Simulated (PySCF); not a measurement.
# PBE/cc-pVTZ run of LiF (SMILES [Li][F])

Aim: the energy change on altering one bond length of LiF at PBE/cc-pVTZ, from 2 runs. The job is set up through a Python script.

The calculation is run with PySCF 2.14.0.

5 further runs of the same task are left out: 5 set aside as unsound or not needed.

**What is known from experiment.**

These values describe the gas-phase molecule, not the rock-salt crystal, and are taken from reference works.

Molecular spectroscopy gives a harmonic wavenumber ωe of 910.3 cm⁻¹ and a rotational constant Be of 1.345 cm⁻¹ for the X ¹Σ⁺ ground state [9]. Both fit the common isotopologue ⁷Li¹⁹F; with ⁶Li the first would be about 6% higher and the second about 12% higher. The counterpart of ωe is a computed harmonic wavenumber, not an anharmonic fundamental.

For the structure, one compilation gives an equilibrium distance of 1.56 Å [7] and another a bond length of 1.564 Å [8]. The second figure also follows from Be with the masses of ⁷Li and ¹⁹F.

The electric dipole moment is given as 6.3 D [2], 6.33 D [3] and 21.11 × 10⁻³⁰ C m [1]. The last two are the same value in different units, to within rounding.

In thermochemistry, the bond energy is put at 135.8 kcal/mol [4], 138 kcal/mol [6] and 573 kJ/mol [5], the last falling between the other two. These energies refer to separation into neutral atoms, although the molecule is strongly ionic near its equilibrium distance. Their spread of about 2 kcal/mol makes them a coarse test of a calculation.

For the gas-phase reaction Li + HF → LiF + H, the energy change is −0.95 kcal/mol with zero-point energy included and +3.50 kcal/mol without it [10]. The sign changes because the stiff vibration of HF holds much more zero-point energy than that of LiF. A difference of bare electronic energies therefore belongs beside the positive value.

Sources

[1] a printed reference work, on ionic bonding in gas-phase alkali halide molecules
[2] a printed reference work, on supercell quantum mechanical methods for crystal defects
[3] a printed reference work, on bond lengths and dipole moments of small molecules
[4] a printed reference work, on bonding in heteronuclear diatomic molecules
[5] a printed reference work, on melting points, boiling points and bond dissociation energies
[6] a printed reference work, on polar covalence and bond energies of gaseous halides
[7] a printed reference work, on thermodynamic properties and molecular dipole moments tables
[8] a printed reference work, on calculated and experimental geometries of small molecules
[9] a printed reference work, on spectroscopic constants of diatomic molecules
[10] a printed reference work, on ab initio potential surface of lithium-hydrogen fluoride reaction

This is context; the session makes no direct comparison.

**1. The structure to begin with**

LiF: 2 atoms, total charge 0, spin state singlet. SMILES: `[Li][F]`. The shape is that of a PBE0-D4/def2-TZVP optimisation.

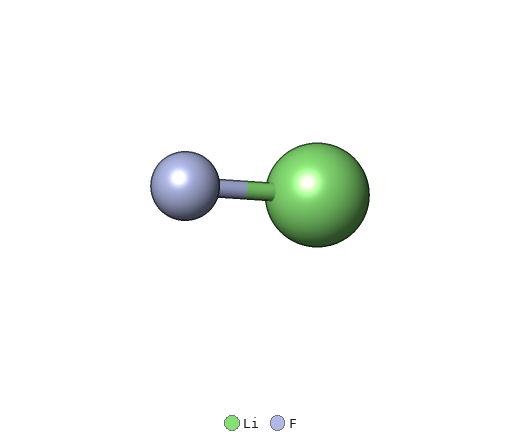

Viewed from a chosen angle; lithium green, fluorine light blue.

**2. A single-point energy at PBE/cc-pVTZ**

Contents of job.py:

```python
from pyscf import gto, dft

system = gto.Mole()
system.atom = '''
Li    -1.255591     0.412659    -0.651861
F      1.255591    -0.412659     0.651861
'''
system.basis = 'cc-pvtz'
system.max_memory = 1860
system.charge = 0
system.verbose = 3
system.unit = 'bohr'
system.build()

ks = dft.RKS(system, xc='pbe')
ks.conv_tol = 1e-10
ks.grids.level = 5
ks.kernel()
if not ks.converged:
    ks = ks.newton().run(ks.mo_coeff, ks.mo_occ)

energy = ks.e_tot
print(f'total energy: {energy:.8f} hartree')
```

The run is started by

```sh
OMP_NUM_THREADS=1 python job.py
```

Standard output:

```text
converged SCF energy = -107.343016685575
total energy: -107.34301669 hartree
```

It took 3.3 s on 1 thread of Arm Neoverse V1, shared host; peak memory 0.28 GiB.

**3. The distorted shape**

Contents of job.py:

```python
from pyscf import gto, dft

mol = gto.M(
    atom='Li -0.863741 0.283875 -0.448426; F 0.664430 -0.218370 0.344950',
    basis='cc-pvtz',
    max_memory=1860,
    verbose=3,
    spin=0,
)

mf = dft.RKS(mol, xc='pbe')
mf.grids.level = 5
mf.conv_tol = 1e-10
mf.kernel()
if not mf.converged:
    mf = mf.newton().run(mf.mo_coeff, mf.mo_occ)

e_tot = mf.e_tot
print('Final energy', e_tot)
```

The run is started by

```sh
OMP_NUM_THREADS=1 python job.py
```

Standard output:

```text
converged SCF energy = -107.334027018362
Final energy -107.3340270183623
```

Wall time 3.3 s (1 thread of Arm Neoverse V1, shared host); peak memory 0.28 GiB.

**4. Results**

Level: PBE/cc-pVTZ.

| quantity | value |
| --- | --- |
| first shape: total energy | -107.34302 Eh |
| first shape: dipole moment | 5.91 D |
| first shape: HOMO energy | -6.06 eV |
| first shape: LUMO energy | -1.54 eV |
| first shape: HOMO–LUMO gap | 4.52 eV |
| distorted shape: total energy | -107.33403 Eh |
| distorted shape: dipole moment | 6.78 D |
| distorted shape: HOMO energy | -5.44 eV |
| distorted shape: LUMO energy | -1.72 eV |
| distorted shape: HOMO–LUMO gap | 3.72 eV |
| energy change with the Li1–F2 bond stretched from 1.560 to 1.794 Å | 0.245 eV |

With the Li1–F2 bond stretched from 1.560 to 1.794 Å the energy rises by 0.24 eV (23.6 kJ/mol). The first shape isn't relaxed at this level, so the change isn't measured from a minimum.
